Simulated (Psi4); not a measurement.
# One shape, several levels: PO (Phosphorus monoxide)

Aim: a comparison of 4 runs (UHF/def2-SVP, UB3LYP/6-31G*, UTPSSh/def2-SVPD, UPBE/6-311+G**) of PO (Phosphorus monoxide). 

The calculation is run with Psi4 1.11.

8 further runs of the same task are left out: 2 that didn't finish, 6 set aside as unsound or not needed.

**Experimental background.**

Q: How long is the bond?
A: Ultraviolet spectroscopy gives an equilibrium length $r_e = 1.4759$ Å [6]. An older compiled distance is $147.4$ pm [5]. Another old value, $1.449$ Å [4], is too short: it disagrees with the rotational constant below, whereas $1.4759$ Å fits it.

Q: What is the rotational constant?
A: For $^{31}\mathrm{P}^{16}\mathrm{O}$ in its $X\,^2\Pi$ ground state, the compiled $B_e$ is $0.7337$ cm$^{-1}$ [1].

Q: How far is the ground state split?
A: The two components of $X\,^2\Pi$ lie $223.8$ cm$^{-1}$ apart, an old value read from the heads of electronic bands [8].

Q: How strongly does PO bind an electron?
A: Compiled electron affinities of the neutral radical are $1.092$ eV [3] and $1.11$ eV [2], the latter being the older value. Spin-orbit coupling lowers neutral PO by half the doublet splitting, so a calculation without it overestimates the affinity by roughly $0.01$ eV on this account.

Q: How strong is the bond?
A: The compiled bond energy is $141$ kcal/mol [7]. Zero-point vibration takes up roughly $2$ kcal/mol of the well depth, so a static calculation should give a larger figure than a dissociation energy counted from the lowest vibrational level.

Sources

[1] a printed reference work, on spectroscopic constants of diatomic molecules
[2] a printed reference work, on molecular dipole moments, polarizabilities and electron affinities
[3] a printed reference work, on electron affinities of atoms and small molecules
[4] a printed reference work, on dissociation energies and lengths of chemical bonds
[5] a printed reference work, on bond energies and lengths of gaseous monoxides
[6] a printed reference work, on gas-phase molecular structures of inorganic molecules
[7] a printed reference work, on lone pairs, electronegativity and diatomic bond energies
[8] a printed reference work, on spectroscopic constants of diatomic molecules

This is context; the session makes no direct comparison.

**1. The system as given**

PO has 2 atoms, charge 0, and is taken as a doublet. As SMILES, `O=[P]`. Geometry: relaxed at GFN2-xTB.

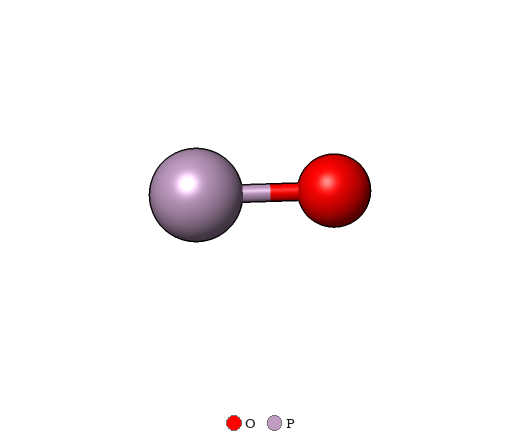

The structure, seen from a chosen angle (oxygen red, phosphorus pink).

**2. Energy and gradient at UHF/def2-SVP (run 1)**

Input file job.py:

```python
import psi4

psi4.set_memory('1600 MB')
psi4.set_num_threads(1)
psi4.core.set_output_file('op.out', False)

m = psi4.geometry("""
0 2
O      0.00000000     0.00000000     0.00000000
P      0.00000000     0.00000000     2.74972159
units au
symmetry c1
no_reorient
no_com
""")

psi4.set_options({
    'basis': 'def2-SVP',
    'reference': 'uhf',
    'puream': True,
    'e_convergence': 1e-09,
    'd_convergence': 1e-08,
    'scf_type': 'pk',
    'maxiter': 200,
})

e_tot, wfn = psi4.gradient('hf', molecule=m, return_wfn=True)
psi4.oeprop(wfn, 'QUADRUPOLE', 'MULLIKEN_CHARGES', 'DIPOLE')
print('gradient / Eh bohr^-1')
print(e_tot.np.round(6))
print(f'energy = {wfn.energy():.10f} Eh')
```

On the command line:

```bash
$ python job.py
```

op.out:

```text
[...]
  Running in c1 symmetry.
[...]
  Nuclear repulsion =   43.640781829116015
[...]
  Multiplicity = 2
[...]
  Nalpha       = 12
  Nbeta        = 11
[...]
    Number of basis functions: 32
[...]
   @UHF iter   1:  -415.30805086010037   -6.02298e-01   1.34145e-02 ADIIS/DIIS
[...]
   @UHF iter  17:  -415.39323146548122   -1.70530e-12   8.21197e-09 DIIS
[...]
   @S^2 Observed:                7.645643709E-01
[...]
    Orbital Energies [Eh]
    ---------------------
    Alpha Occupied:
       1A    -79.988318     2A    -20.576082     3A     -7.558881
       4A     -5.463015     5A     -5.454225     6A     -5.453535
       7A     -1.350485     8A     -0.753551     9A     -0.609159
      10A     -0.551564    11A     -0.523099    12A     -0.325769
    Alpha Virtual:
      13A      0.027848    14A      0.198226    15A      0.384153
      16A      0.692236    17A      0.712288    18A      0.714557
      19A      0.715443    20A      0.790486    21A      0.817257
      22A      0.852600    23A      1.066156    24A      1.267628
      25A      1.296677    26A      1.433722    27A      1.490414
[...]
  @UHF Final Energy:  -415.39323146548122
   => Energetics <=
    Nuclear Repulsion Energy =             43.6407818291160154
    One-Electron Energy =                -661.4624749037998299
    Two-Electron Energy =                 202.4284616092025999
    Total Energy =                       -415.3932314654812217
  UHF NO Occupations:
  HONO-2 :   10  A 1.9979114
  HONO-1 :   11  A 1.9956650
[...]
  -Total Gradient:
     Atom            X                  Y                   Z
    ------   -----------------  -----------------  -----------------
       1        0.000000000000     0.000000000000     0.003131497830
       2       -0.000000000000    -0.000000000000    -0.003131497828
[...]
 Multipole Moments:
 ------------------------------------------------------------------------------------
     Multipole            Electronic (a.u.)      Nuclear  (a.u.)        Total (a.u.)
 ------------------------------------------------------------------------------------
 L = 1.  Multiply by 2.5417464519 to convert [e a0] to [Debye]
 Dipole X            :         -0.0000000            0.0000000           -0.0000000
 Dipole Y            :         -0.0000000            0.0000000           -0.0000000
 Dipole Z            :        -40.2052638           41.2458239            1.0405601
 Magnitude           :                                                    1.0405601
 L = 2.  Multiply by 1.3450342976 to convert [e a0^2] to [Debye ang]
 Quadrupole XX       :        -11.7067010            0.0000000          -11.7067010
 Quadrupole XY       :          0.4428817            0.0000000            0.4428817
[...]
  Mulliken Charges: (a.u.)
   Center  Symbol    Alpha    Beta     Spin     Total
       1     O     4.32353  4.18123  0.14230 -0.50476
       2     P     7.67647  6.81877  0.85770  0.50476
   Total alpha = 12.00000, Total beta = 11.00000, Total charge = -0.00000
```

Standard output:

```text
gradient / Eh bohr^-1
[[ 0.        0.        0.003131]
 [-0.       -0.       -0.003131]]
energy = -415.3932314655 Eh
```

It took 3.6 s on 1 thread of Intel Xeon Platinum 8488C (Sapphire Rapids), shared host; peak memory 0.19 GiB.

**3. Energy and forces at UB3LYP/6-31G(d) (Cartesian functions) (run 2)**

Input file run.py:

```python
import psi4

psi4.set_memory(1600000000)
psi4.set_num_threads(1)
psi4.core.set_output_file('output.dat', False)

geom = psi4.geometry("""
0 2
O
P 1 1.45509
symmetry c1
no_reorient
no_com
""")

options = {'basis': '6-31G*', 'reference': 'uks', 'puream': False, 'e_convergence': 1e-09, 'd_convergence': 1e-08, 'scf_type': 'pk', 'dft_radial_points': 99, 'dft_spherical_points': 590, 'maxiter': 200}
psi4.set_options(options)

result, w = psi4.gradient("b3lyp", molecule=geom, return_wfn=True)
psi4.oeprop(w, "LOWDIN_CHARGES", "MULLIKEN_CHARGES", "DIPOLE")
print('gradient / Eh bohr^-1')
print(result.np.round(6))
print(f'energy = {w.energy():.10f} Eh')
```

On the command line:

```bash
$ python run.py
```

output.dat:

```text
[...]
  Running in c1 symmetry.
[...]
  Nuclear repulsion =   43.640781862565198
[...]
  Multiplicity = 2
[...]
  Nalpha       = 12
  Nbeta        = 11
[...]
    Number of basis functions: 34
[...]
   @UKS iter   1:  -416.33524469539134   -1.58699e-01   2.01389e-02 ADIIS/DIIS
[...]
   @UKS iter  12:  -416.52832632979431   -5.45697e-12   4.21264e-09 DIIS
[...]
   @S^2 Observed:                7.524987364E-01
[...]
    Orbital Energies [Eh]
    ---------------------
    Alpha Occupied:
       1A    -77.146649     2A    -19.186641     3A     -6.616921
       4A     -4.781086     5A     -4.777557     6A     -4.775930
       7A     -1.034873     8A     -0.553493     9A     -0.410280
      10A     -0.395263    11A     -0.389968    12A     -0.188837
    Alpha Virtual:
      13A     -0.117073    14A      0.035343    15A      0.222822
      16A      0.280817    17A      0.283010    18A      0.417965
      19A      0.617903    20A      0.620572    21A      0.669564
      22A      0.675439    23A      0.806742    24A      0.963590
      25A      0.966373    26A      1.171018    27A      1.191483
[...]
  @UKS Final Energy:  -416.52832632979431
   => Energetics <=
    Nuclear Repulsion Energy =             43.6407818625651984
    One-Electron Energy =                -661.8496295906048772
    Two-Electron Energy =                 227.3283976196762808
    DFT Exchange-Correlation Energy =     -25.6478762214309057
    Empirical Dispersion Energy =           0.0000000000000000
    VV10 Nonlocal Energy =                  0.0000000000000000
    Total Energy =                       -416.5283263297943677
[...]
  -Total Gradient:
     Atom            X                  Y                   Z
    ------   -----------------  -----------------  -----------------
       1       -0.000000000000     0.000000000000     0.056606796971
       2       -0.000000000000    -0.000000000000    -0.056604582563
[...]
 Multipole Moments:
 ------------------------------------------------------------------------------------
     Multipole            Electronic (a.u.)      Nuclear  (a.u.)        Total (a.u.)
 ------------------------------------------------------------------------------------
 L = 1.  Multiply by 2.5417464519 to convert [e a0] to [Debye]
 Dipole X            :          0.0000000            0.0000000            0.0000000
 Dipole Y            :          0.0000000            0.0000000            0.0000000
 Dipole Z            :          1.2018247           -0.4605270            0.7412977
 Magnitude           :                                                    0.7412977
[...]
  Mulliken Charges: (a.u.)
   Center  Symbol    Alpha    Beta     Spin     Total
       1     O     4.31129  4.07965  0.23165 -0.39094
       2     P     7.68871  6.92035  0.76835  0.39094
   Total alpha = 12.00000, Total beta = 11.00000, Total charge = -0.00000
  Lowdin Charges: (a.u.)
   Center  Symbol    Alpha    Beta     Spin     Total
       1     O     4.34472  4.08517  0.25955 -0.42989
       2     P     7.65528  6.91483  0.74045  0.42989
  Total alpha = 12.00000, Total beta = 11.00000, Total charge =  0.00000
```

On the terminal:

```text
gradient / Eh bohr^-1
[[-0.        0.        0.056607]
 [-0.       -0.       -0.056605]]
energy = -416.5283263298 Eh
```

It took 9.6 s on 1 thread of Intel Xeon Platinum 8488C (Sapphire Rapids), shared host; peak memory 0.31 GiB.

Run 3 isn't shown in full; the table further down has it.

**4. Energy and gradient at UPBE/6-311+G(d,p) (run 4)**

Input file input.in:

```
memory 1.6 GB

molecule system {
  0 2
  O
  P 1 1.45509
  symmetry c1
  no_reorient
  no_com
}

set {
  basis 6-311+G**
  reference uks
  puream true
  e_convergence 1e-09
  d_convergence 1e-08
  scf_type pk
  dft_radial_points 99
  dft_spherical_points 590
  maxiter 200
}

energy_value, wavefunction = gradient("pbe", return_wfn=True)
oeprop(wavefunction, "MULLIKEN_CHARGES", "LOWDIN_CHARGES", "MAYER_INDICES")
```

On the command line:

```bash
$ psi4 -n 1 input.in input.out
```

input.out:

```text
[...]
  Running in c1 symmetry.
[...]
  Nuclear repulsion =   43.640781862565198
[...]
  Multiplicity = 2
[...]
  Nalpha       = 12
  Nbeta        = 11
[...]
    Number of basis functions: 52
[...]
   @UKS iter   1:  -416.05018020742256   -1.21059e-02   1.72103e-02 ADIIS/DIIS
[...]
   @UKS iter  12:  -416.33396695372761   -6.59384e-12   8.10738e-09 DIIS
[...]
   @S^2 Observed:                7.517256890E-01
[...]
    Orbital Energies [Eh]
    ---------------------
    Alpha Occupied:
       1A    -76.356710     2A    -18.787863     3A     -6.369472
       4A     -4.589601     5A     -4.583342     6A     -4.583162
       7A     -0.961541     8A     -0.506919     9A     -0.369995
      10A     -0.367907    11A     -0.354158    12A     -0.164264
    Alpha Virtual:
      13A     -0.160043    14A     -0.022560    15A     -0.000243
      16A      0.031980    17A      0.035061    18A      0.079749
      19A      0.176039    20A      0.176570    21A      0.176959
      22A      0.223957    23A      0.258524    24A      0.259354
      25A      0.329909    26A      0.555609    27A      0.559306
[...]
  @UKS Final Energy:  -416.33396695372761
   => Energetics <=
    Nuclear Repulsion Energy =             43.6407818625651984
    One-Electron Energy =                -661.8203583475185496
    Two-Electron Energy =                 233.4105026162574745
    DFT Exchange-Correlation Energy =     -31.5648930850317129
    Empirical Dispersion Energy =           0.0000000000000000
    VV10 Nonlocal Energy =                  0.0000000000000000
    Total Energy =                       -416.3339669537276109
[...]
 Multipole Moments:
 ------------------------------------------------------------------------------------
     Multipole            Electronic (a.u.)      Nuclear  (a.u.)        Total (a.u.)
 ------------------------------------------------------------------------------------
 L = 1.  Multiply by 2.5417464519 to convert [e a0] to [Debye]
 Dipole X            :         -0.0000000            0.0000000           -0.0000000
 Dipole Y            :         -0.0000000            0.0000000           -0.0000000
 Dipole Z            :          1.2167834           -0.4605270            0.7562563
 Magnitude           :                                                    0.7562563
[...]
  -Total Gradient:
     Atom            X                  Y                   Z
    ------   -----------------  -----------------  -----------------
       1        0.000000000000     0.000000000000     0.065969015688
       2        0.000000000000    -0.000000000000    -0.065969746864
[...]
  Mulliken Charges: (a.u.)
   Center  Symbol    Alpha    Beta     Spin     Total
       1     O     4.15268  4.01553  0.13715 -0.16821
       2     P     7.84732  6.98447  0.86285  0.16821
   Total alpha = 12.00000, Total beta = 11.00000, Total charge = -0.00000
  Lowdin Charges: (a.u.)
   Center  Symbol    Alpha    Beta     Spin     Total
       1     O     4.42400  4.19994  0.22406 -0.62395
       2     P     7.57600  6.80006  0.77594  0.62395
  Total alpha = 12.00000, Total beta = 11.00000, Total charge =  0.00000
[...]
```

Wall time 11 s (1 thread of Intel Xeon Platinum 8488C (Sapphire Rapids), shared host); peak memory 0.36 GiB.

**5. All runs side by side**

```csv
run,level,Cartesian functions,integration grid,energy (Eh),dipole moment (D),HOMO energy (eV),LUMO energy (eV),wall time
1,UHF/def2-SVP,no,–,-415.393231,2.64,-8.86,0.76,3.6 s
2,UB3LYP/6-31G* (Cartesian functions),yes,99 radial × 590 angular,-416.528326,1.88,-5.14,-3.19,9.6 s
3,UTPSSh/def2-SVPD,no,99 radial × 590 angular,-416.386715,1.81,-5.14,-3.80,18 s
4,UPBE/6-311+G**,no,99 radial × 590 angular,-416.333967,1.92,-4.47,-4.35,11 s
```

**6. Summary of results**

| quantity | value |
| --- | --- |
| run 4: total energy | -416.33397 Eh |
| run 4: dipole moment | 1.92 D |
| run 4: HOMO energy (highest over α and β) | -4.47 eV |
| run 4: LUMO energy (lowest over α and β) | -4.35 eV |
| run 4: ⟨S²⟩ | 0.752 |
| run 4: largest force on an atom | 3.392 eV/Å |

What this shows: The dipole moment (its size) runs from 1.81 D (UTPSSh/def2-SVPD) to 2.64 D (UHF/def2-SVP). The two ends differ in method and basis. Totals of different functionals can't be ranked against each other. All runs together took 42 s, the longest 18 s.
